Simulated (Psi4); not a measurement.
# CH6Si (methylsilane): CCSD/def2-TZVP

What is the vertical ionisation energy of CH6Si (methylsilane) at CCSD/def2-TZVP? 

The results are computed with Psi4 1.11.

**What is known from experiment.**

Methylsilane is a symmetric rotor whose threefold axis runs along the C–Si bond. A compilation of rotational spectroscopy gives the rotational constant B, perpendicular to that axis, as 10968.96 MHz [5]. The compiled C–Si bond length is 1.867 Å [4], and the compiled electric dipole moment of the gas-phase molecule is 0.735 D [1].

The gas-phase heat of formation from the elements is listed as −8.0 kcal/mol, a compiled experimental value [3]. For breaking one Si–H bond to give CH₃SiH₂ and H, a reference work lists an enthalpy of 374.9 kJ/mol at 298 K [6]; this is an older value, and later work puts it higher. Zero-point energy, only partly offset by thermal terms, places this enthalpy roughly 20 kJ/mol below the static bond energy.

Fragmentation on ionization was studied in the gas phase by electron impact with the retarding potential difference method. The compiled appearance energies are 11.45 ± 0.05 eV for CH₄Si⁺, formed with loss of H₂, 11.80 ± 0.05 eV for CH₅Si⁺, formed with loss of H, and 14.05 ± 0.05 eV for CH₃Si⁺, formed with loss of H₂ and H [2]. Among these three channels, loss of H₂ thus opens first, 0.35 eV below loss of a hydrogen atom. These energies are onsets of ion formation, not adiabatic reaction energies.

Sources

[1] a printed reference work, on gas-phase electric dipole moments of small molecules
[2] a printed reference work, on ionization and appearance potentials of silicon compounds
[3] a printed reference work, on calculated and experimental heats of formation of molecules
[4] a printed reference work, on pi bonding and geometry of small molecules
[5] a printed reference work, on rotational energy levels of symmetric rotor molecules
[6] a printed reference work, on bond dissociation energies of polyatomic molecules

This is context; the session makes no direct comparison.

**1. The system as given**

CH6Si: 8 atoms, total charge 0, spin state singlet. As SMILES, `C[SiH3]`. The coordinates come from a PBE0-D4/def2-TZVP relaxation.

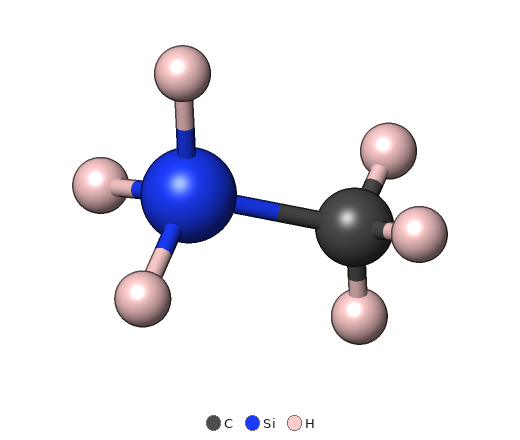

Viewed from a chosen angle; carbon dark grey, silicon blue, hydrogen pink.

**2. The energy at CCSD/def2-TZVP**

Input file ch6si.py:

```python
import psi4

psi4.set_memory('1600 MB')
psi4.set_num_threads(1)
psi4.core.set_output_file('run.log', False)

m = psi4.geometry("""
0 1
C     -0.34298529     0.45304294    -1.77690947
Si     0.30692932    -0.40544074     1.59020453
H     -2.34414857     0.21261309    -2.22152424
H      0.74732999    -0.73967660    -3.06097838
H      0.16365028     2.42021004    -2.14268486
H     -1.18100324     1.22117882     3.33610360
H      3.03406868    -0.07560794     2.19183664
H     -0.38382227    -3.08631960     2.08395218
units au
symmetry c1
no_reorient
no_com
""")

options = {'puream': True, 'e_convergence': 1e-09, 'd_convergence': 1e-08, 'scf_type': 'pk', 'num_frozen_docc': 6}
psi4.set_options(options)

e_tot, wfn = psi4.energy('ccsd/def2-TZVP', return_wfn=True)
print('E =', round(e_tot, 9))
for k, v in sorted(psi4.core.scalar_variables().items()):
    print(f'{k:45s} {v:18.10f}')
```

The run is started by

```console
python ch6si.py
```

run.log:

```text
[...]
  Running in c1 symmetry.
[...]
  Nuclear repulsion =   62.848656056025746
[...]
  Multiplicity = 1
[...]
  Nalpha       = 13
  Nbeta        = 13
[...]
    Number of basis functions: 104
[...]
   @RHF iter   1:  -330.23119304900899   -5.40357e-01   3.64509e-03 DIIS/ADIIS
[...]
   @RHF iter  10:  -330.31986844113032   -2.50111e-12   2.96710e-09 DIIS
[...]
    Orbital Energies [Eh]
    ---------------------
    Doubly Occupied:
       1A    -68.762070     2A    -11.209569     3A     -6.112565
       4A     -4.218861     5A     -4.218861     6A     -4.218574
       7A     -0.949939     8A     -0.696654     9A     -0.565449
      10A     -0.565446    11A     -0.467581    12A     -0.467580
      13A     -0.456741
[...]
  @RHF Final Energy:  -330.31986844113032
   => Energetics <=
    Nuclear Repulsion Energy =             62.8486560560257459
    One-Electron Energy =                -580.5172688946913695
    Two-Electron Energy =                 187.3487443975352562
    Total Energy =                       -330.3198684411303248
[...]
 Multipole Moments:
 ------------------------------------------------------------------------------------
     Multipole            Electronic (a.u.)      Nuclear  (a.u.)        Total (a.u.)
 ------------------------------------------------------------------------------------
 L = 1.  Multiply by 2.5417464519 to convert [e a0] to [Debye]
 Dipole X            :         -2.3303212            2.2751736           -0.0551476
 Dipole Y            :          3.0783540           -3.0055149            0.0728391
 Dipole Z            :        -12.0737866           11.7881115           -0.2856751
 Magnitude           :                                                    0.2999284
[...]
      * MP2 total energy                      = -330.619913827152800
[...]
      * CCSD total energy                     = -330.661684017653101
```

The script printed:

```text
E = -330.661684018
CC D1 DIAGNOSTIC                                    0.0185938712
CC D2 DIAGNOSTIC                                    0.1467188763
CC NEW D1 DIAGNOSTIC                                0.0185938712
CC T1 DIAGNOSTIC                                    0.0102559646
CCSD CORRELATION ENERGY                            -0.3418155765
CCSD DOUBLES ENERGY                                -0.3418155765
CCSD ITERATIONS                                    15.0000000000
CCSD OPPOSITE-SPIN CORRELATION ENERGY              -0.2886693456
CCSD SAME-SPIN CORRELATION ENERGY                  -0.0531462309
CCSD SINGLES ENERGY                                 0.0000000000
CCSD TOTAL ENERGY                                -330.6616840177
CURRENT CORRELATION ENERGY                         -0.3418155765
CURRENT ENERGY                                   -330.6616840177
CURRENT REFERENCE ENERGY                         -330.3198684411
DD SOLVATION ENERGY                                 0.0000000000
HF KINETIC ENERGY                                 330.2828592762
HF POTENTIAL ENERGY                              -660.6027277173
HF TOTAL ENERGY                                  -330.3198684411
HF VIRIAL RATIO                                     2.0001120529
MP2 CORRELATION ENERGY                             -0.3000453860
MP2 DOUBLES ENERGY                                 -0.3000453860
MP2 OPPOSITE-SPIN CORRELATION ENERGY               -0.2464534786
MP2 SAME-SPIN CORRELATION ENERGY                   -0.0535919074
MP2 SINGLES ENERGY                                 -0.0000000000
MP2 TOTAL ENERGY                                 -330.6199138272
NUCLEAR REPULSION ENERGY                           62.8486560560
ONE-ELECTRON ENERGY                              -580.5172688947
PCM POLARIZATION ENERGY                             0.0000000000
PE ENERGY                                           0.0000000000
SCF ITERATION ENERGY                             -330.3198684411
SCF ITERATIONS                                     10.0000000000
SCF TOTAL ENERGY                                 -330.3198684411
TWO-ELECTRON ENERGY                               187.3487443975
```

Run time: 25 s. Hardware: 1 thread of Intel Xeon Platinum 8375C at 2.90GHz (Ice Lake), shared host; peak memory 1.2 GiB.

**3. The doublet cation**

Input file input.in:

```
memory 1.6 GB

molecule {
  1 2
  C     -0.34298529     0.45304294    -1.77690947
  Si     0.30692932    -0.40544074     1.59020453
  H     -2.34414857     0.21261309    -2.22152424
  H      0.74732999    -0.73967660    -3.06097838
  H      0.16365028     2.42021004    -2.14268486
  H     -1.18100324     1.22117882     3.33610360
  H      3.03406868    -0.07560794     2.19183664
  H     -0.38382227    -3.08631960     2.08395218
  units bohr
  symmetry c1
}

set {
  basis def2-TZVP
  reference uhf
  puream true
  e_convergence 1e-09
  d_convergence 1e-08
  scf_type pk
  num_frozen_docc 6
  maxiter 100
}

energy('ccsd')
```

The run is started by

```console
psi4 -n 1 input.in input.out
```

input.out:

```text
[...]
  Running in c1 symmetry.
[...]
  Nuclear repulsion =   62.848656056025746
[...]
  Multiplicity = 2
[...]
  Nalpha       = 13
  Nbeta        = 12
[...]
    Number of basis functions: 104
[...]
   @UHF iter   1:  -329.78449779273336   -9.36616e-02   3.60868e-03 DIIS/ADIIS
[...]
   @UHF iter  21:  -329.89598419173819   -4.32010e-12   5.17091e-09 DIIS
[...]
   @S^2 Observed:                8.078312773E-01
[...]
    Orbital Energies [Eh]
    ---------------------
    Alpha Occupied:
       1A    -69.054870     2A    -11.415994     3A     -6.405866
       4A     -4.518179     5A     -4.509291     6A     -4.508502
       7A     -1.162696     8A     -1.018077     9A     -0.878264
      10A     -0.779234    11A     -0.755695    12A     -0.732952
      13A     -0.682449
    Alpha Virtual:
      14A     -0.084921    15A     -0.065335    16A     -0.063464
      17A     -0.038795    18A      0.018328    19A      0.021961
      20A      0.036829    21A      0.062455    22A      0.089682
      23A      0.114322    24A      0.123086    25A      0.137478
[...]
  @UHF Final Energy:  -329.89598419173819
   => Energetics <=
    Nuclear Repulsion Energy =             62.8486560560257459
    One-Electron Energy =                -573.7106493100849320
    Two-Electron Energy =                 180.9660090623210067
    Total Energy =                       -329.8959841917381937
  UHF NO Occupations:
  HONO-2 :   11  A 1.9997430
  HONO-1 :   12  A 1.9712718
[...]
 Multipole Moments:
 ------------------------------------------------------------------------------------
     Multipole            Electronic (a.u.)      Nuclear  (a.u.)        Total (a.u.)
 ------------------------------------------------------------------------------------
 L = 1.  Multiply by 2.5417464519 to convert [e a0] to [Debye]
 Dipole X            :          0.5945422           -0.2712066            0.3233355
 Dipole Y            :         -0.1007283            0.3582951            0.2575668
 Dipole Z            :          2.3045623           -1.4052898            0.8992725
 Magnitude           :                                                    0.9897361
[...]
      * MP2 total energy                      = -330.173113009838630
[...]
      * CCSD total energy                     = -330.216151343189892
[...]
```

Run time: 91 s. Hardware: 1 thread of Intel Xeon Platinum 8375C at 2.90GHz (Ice Lake), shared host; peak memory 1.3 GiB.

**4. Summary of results**

Level: CCSD/def2-TZVP, 6 core orbitals frozen.

```
                                                                  quantity          value
                                               singlet CH6Si: total energy  -330.66168 Eh
                        singlet CH6Si: HOMO energy (Hartree–Fock orbitals)      -12.43 eV
                        singlet CH6Si: LUMO energy (Hartree–Fock orbitals)        3.22 eV
                      singlet CH6Si: HOMO–LUMO gap (Hartree–Fock orbitals)       15.65 eV
                singlet CH6Si: correlation energy (6 core orbitals frozen)     -341.8 mEh
                                              singlet CH6Si: T1 diagnostic          0.010
                                              doublet cation: total energy  -330.21615 Eh
doublet cation: HOMO energy (Hartree–Fock orbitals) (highest over α and β)      -18.26 eV
 doublet cation: LUMO energy (Hartree–Fock orbitals) (lowest over α and β)      -10.36 eV
               doublet cation: correlation energy (6 core orbitals frozen)     -320.2 mEh
                         doublet cation: ⟨S²⟩ of the reference determinant          0.808
                                             doublet cation: T1 diagnostic          0.038
                        vertical ionisation energy (to the doublet cation)      12.124 eV
```

The vertical ionisation energy comes to 12.12 eV (1170 kJ/mol).
